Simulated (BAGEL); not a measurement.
**FCI/STO-3G (density fitting with qzvpp-jkfit) run of Cl2 (chlorine)**

Aim: the energy change on altering one bond length of Cl2 (chlorine) at FCI/STO-3G (density fitting with qzvpp-jkfit), from 2 runs. 

Program for the calculation: BAGEL 1.2.2.

4 further runs of the same task are left out: 1 that didn't finish, 3 set aside as unsound or not needed. Runs told in other sessions of the task aren't counted.

**What is known from experiment.**

Molecular chlorine, $\mathrm{Cl_2}$: measured properties

Chlorine is a diatomic gas under ordinary conditions. The values below are compiled ones from reference works and describe the gaseous molecule.

Spectroscopy gives an equilibrium bond length of $0.1989\ \mathrm{nm}$ [7]. Another compilation has $1.99\ \text{Å}$ [2], and an old value from band spectra is $1.98\ \text{Å}$ [8]. The harmonic constant of the stretching vibration is listed as $559.7\ \mathrm{cm^{-1}}$ [2]. An older spectroscopic value of $564.9\ \mathrm{cm^{-1}}$ [7] is doubtful, since it lies above the usual harmonic constant of about $560\ \mathrm{cm^{-1}}$, and the observed fundamental is lower still.

The spectroscopic dissociation energy $D_0$ is $2.481\ \mathrm{eV}$ [7]. The bond dissociation energy at $298\ \mathrm{K}$, from thermochemical data, is $58.2\ \mathrm{kcal/mol}$ [5], or about $2.5\ \mathrm{eV}$; the same figure is also tabulated simply as the bond energy [6]. The value at $298\ \mathrm{K}$ is expected to exceed $D_0$ by about $0.04\ \mathrm{eV}$, because it includes the thermal enthalpy of the atoms and the molecule. A static calculation without spin-orbit coupling should give a well deeper than $D_0$ by roughly $0.1\ \mathrm{eV}$, about one third of it from zero-point energy and the rest from the spin-orbit lowering of the two free atoms.

The first ionization energy is given as $11.48 \pm 0.01\ \mathrm{eV}$ [1] and as $11.50\ \mathrm{eV}$ [2]. For the electron affinity there are two older values, $2.44\ \mathrm{eV}$ [13] and $2.5\ \mathrm{eV}$ [12]. Both are close to the accepted adiabatic affinity of about $2.4\ \mathrm{eV}$; the vertical affinity is much smaller, as the bond lengthens considerably in the anion.

The mean polarizability volume is $4.50\ \text{Å}^3$ from molar refraction [11]. Other compiled values are $4.6 \times 10^{-30}\ \mathrm{m^3}$ [10] and an older $46.1 \times 10^{-25}\ \mathrm{cm^3}$ [9], which agree with each other at about $4.6\ \text{Å}^3$.

The molar heat capacity of the gas at constant pressure is $34.13\ \mathrm{J\,K^{-1}\,mol^{-1}}$ at $288.15\ \mathrm{K}$ and $1\ \mathrm{atm}$ [4]. At constant volume it is $6.01\ \mathrm{cal\,K^{-1}\,mol^{-1}}$ at room temperature [3], slightly below the usual value of roughly $6.1$ in the same unit.

Sources

[1] a printed reference work, on ionization potentials of molecular species
[2] a printed reference work, on atomic polarizabilities and spectroscopic constants of diatomic molecules
[3] a printed reference work, on kinetic theory and specific heats of gases
[4] a printed reference work, on heat capacities of gases and energy equipartition
[5] a printed reference work, on bond dissociation energies of gaseous molecules
[6] a printed reference work, on lone pairs, electronegativity and diatomic bond energies
[7] a printed reference work, on molecular spectroscopy data for small molecules
[8] a printed reference work, on interatomic potentials and constants of diatomic molecules
[9] a printed reference work, on high-pressure gas chromatography with supercritical mobile phases
[10] a printed reference work, on induced dipole interactions and molecular polarizabilities
[11] a printed reference work, on dipole moments and polarizabilities of small molecules
[12] a printed reference work, on ionization and excitation processes in gas plasmas
[13] a printed reference work, on molecular dipole moments, polarizabilities and electron affinities

The runs below aren't set against these values.

## Step 1: The system as given

The species is Cl2 (2 atoms), meant as a singlet with charge 0. SMILES: `ClCl`. The shape is that of a GFN2-xTB optimisation.

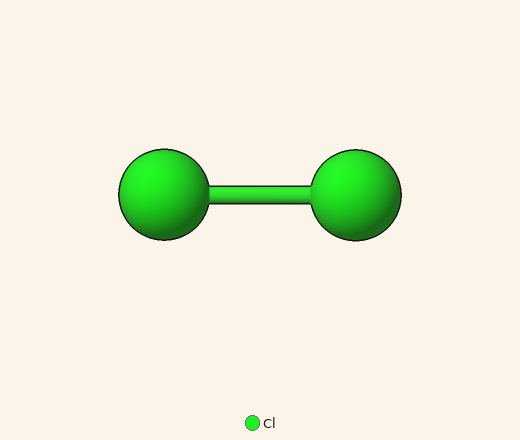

The structure, seen from a chosen angle (chlorine green).

## Step 2: The energy at FCI/STO-3G (density fitting with qzvpp-jkfit)

Contents of calc.json:

```json
{ "bagel" : [

{
  "title" : "molecule",
  "basis" : "sto-3g",
  "df_basis" : "qzvpp-jkfit",
  "angstrom" : true,
  "geometry" : [
    { "atom" : "Cl", "xyz" : [       0.859850,      -0.286310,       0.440860 ] },
    { "atom" : "Cl", "xyz" : [      -0.859850,       0.286310,      -0.440860 ] }
  ]
},

{ "title" : "hf" },

{ "title" : "fci", "nstate" : 1, "ncore" : 10 }

]}
```

Run with:

```console
$ BAGEL_NUM_THREADS=1 BAGEL calc.json > calc.out
```

The program printed:

```text
* using 1 threads per process

  ===============================================================
  ===============================================================

  *** Geometry ***

  { "atom" : "Cl", "xyz" : [      1.624881,     -0.541047,      0.833105 ] },
  { "atom" : "Cl", "xyz" : [     -1.624881,      0.541047,     -0.833105 ] },

  Number of auxiliary basis functions:      256

  Since a DF basis is specified, we compute 2- and 3-index integrals:
    o Being stored without compression. Storage requirement is 0.001 GB

  Number of basis functions:       18
  Number of electrons      :       34

    * METHOD: MOLECULE                             0.03

  *** RHF ***

  === Nuclear Repulsion ===
    75.8738341152

      * DIIS with orbital gradients will be used.

  === RHF iteration (sto-3g) ===
      0       -909.10687652          0.00662997           0.00
      1       -909.11394882          0.00117634           0.01
      2       -909.11423971          0.00005316           0.00
      3       -909.11424026          0.00000029           0.00
      4       -909.11424026          0.00000001           0.00
    * SCF iteration converged.

    * Permanent dipole moment:
           (    0.000000,    -0.000000,     0.000000) a.u.

    * METHOD: HF                                   0.04

  ---------------------------
        FCI calculation
  ---------------------------

  Performs exactly the same way as Knowles & Handy 1984 CPL

  o alpha-beta strings
      length:            16
  o size of the space
      determinant space:  64
      spin-adapted space: 36

  o single displacement lists (alpha)
      length:           112
  o single displacement lists (beta)
      length:           112

     guess   0:   closed 1111111.             open ........

  === FCI iteration ===

      0  0      -909.11424026     2.10e-02      0.00
      1  0      -909.14167050     5.15e-03      0.00
      2  0      -909.14338110     5.52e-04      0.00
      3  0      -909.14340154     1.07e-04      0.00
      4  0      -909.14340209     6.56e-06      0.00
      5  0      -909.14340209     1.09e-06      0.00
      6  0      -909.14340209     5.72e-08      0.00
      7  0 *    -909.14340209     9.58e-15      0.00

     * ci vector, state   0, <S^2> = 0.0000
       2222222.     0.9831300330
       22.22222    -0.1684564186

    * METHOD: FCI                                  0.00

  ===============================================================
```

Wall time 0.32 s (1 thread of Arm Neoverse V2, shared host); peak memory 0.14 GiB.

## Step 3: The distorted shape at the same level

Contents of fci.json:

```json
{ "bagel": [

{
  "title": "molecule",
  "basis": "sto-3g",
  "df_basis": "qzvpp-jkfit",
  "angstrom": "true",
  "geometry": [
    { "atom": "Cl", "xyz": [    1.117844,   -0.372216,    0.573138 ] },
    { "atom": "Cl", "xyz": [   -0.859850,    0.286310,   -0.440860 ] }
  ]
},
{
  "title": "hf"
},
{
  "title": "fci",
  "nstate": 1,
  "ncore": 10
}

]}
```

Run with:

```console
$ BAGEL_NUM_THREADS=1 BAGEL fci.json > fci.out
```

The program printed:

```text
* using 1 threads per process

  ===============================================================
  ===============================================================

  *** Geometry ***

  { "atom" : "Cl", "xyz" : [      2.112419,     -0.703386,      1.083074 ] },
  { "atom" : "Cl", "xyz" : [     -1.624881,      0.541047,     -0.833105 ] },

  Number of auxiliary basis functions:      256

  Since a DF basis is specified, we compute 2- and 3-index integrals:
    o Being stored without compression. Storage requirement is 0.001 GB

  Number of basis functions:       18
  Number of electrons      :       34

    * METHOD: MOLECULE                             0.03

  *** RHF ***

  === Nuclear Repulsion ===
    65.9759458270

      * DIIS with orbital gradients will be used.

  === RHF iteration (sto-3g) ===
      0       -909.08772132          0.00384960           0.00
      1       -909.08944047          0.00062283           0.00
      2       -909.08950660          0.00003799           0.00
      3       -909.08950685          0.00000011           0.00
      4       -909.08950685          0.00000000           0.00
    * SCF iteration converged.

    * Permanent dipole moment:
           (    0.000000,    -0.000000,     0.000000) a.u.

    * METHOD: HF                                   0.03

  ---------------------------
        FCI calculation
  ---------------------------

  Performs exactly the same way as Knowles & Handy 1984 CPL

  o alpha-beta strings
      length:            16
  o size of the space
      determinant space:  64
      spin-adapted space: 36

  o single displacement lists (alpha)
      length:           112
  o single displacement lists (beta)
      length:           112

     guess   0:   closed 1111111.             open ........

  === FCI iteration ===

      0  0      -909.08950685     2.29e-02      0.00
      1  0      -909.13588539     7.15e-03      0.00
      2  0      -909.13994912     9.80e-04      0.00
      3  0      -909.14002127     2.58e-04      0.00
      4  0      -909.14002561     3.68e-05      0.00
      5  0      -909.14002586     1.22e-05      0.00
      6  0      -909.14002588     4.65e-07      0.00
      7  0 *    -909.14002588     2.24e-14      0.00

     * ci vector, state   0, <S^2> = 0.0000
       2222222.    -0.9579083062
       2222.222     0.2775296168

    * METHOD: FCI                                  0.00

  ===============================================================
```

It took 0.31 s on 1 thread of Arm Neoverse V2, shared host; peak memory 0.14 GiB.

## Step 4: Results

At FCI/STO-3G (density fitting with qzvpp-jkfit), 10 core orbitals frozen:

```
                                                           quantity          value
                                          first shape: total energy  -909.14340 Eh
                                      distorted shape: total energy  -909.14003 Eh
energy change with the Cl1–Cl2 bond stretched from 2.016 to 2.318 Å       0.092 eV
```

**Reading.** With the Cl1–Cl2 bond stretched from 2.016 to 2.318 Å the energy rises by 0.09 eV (2.1 kcal/mol). The first shape isn't relaxed at this level, so the change isn't measured from a minimum. The minimal basis adds a large error of its own.
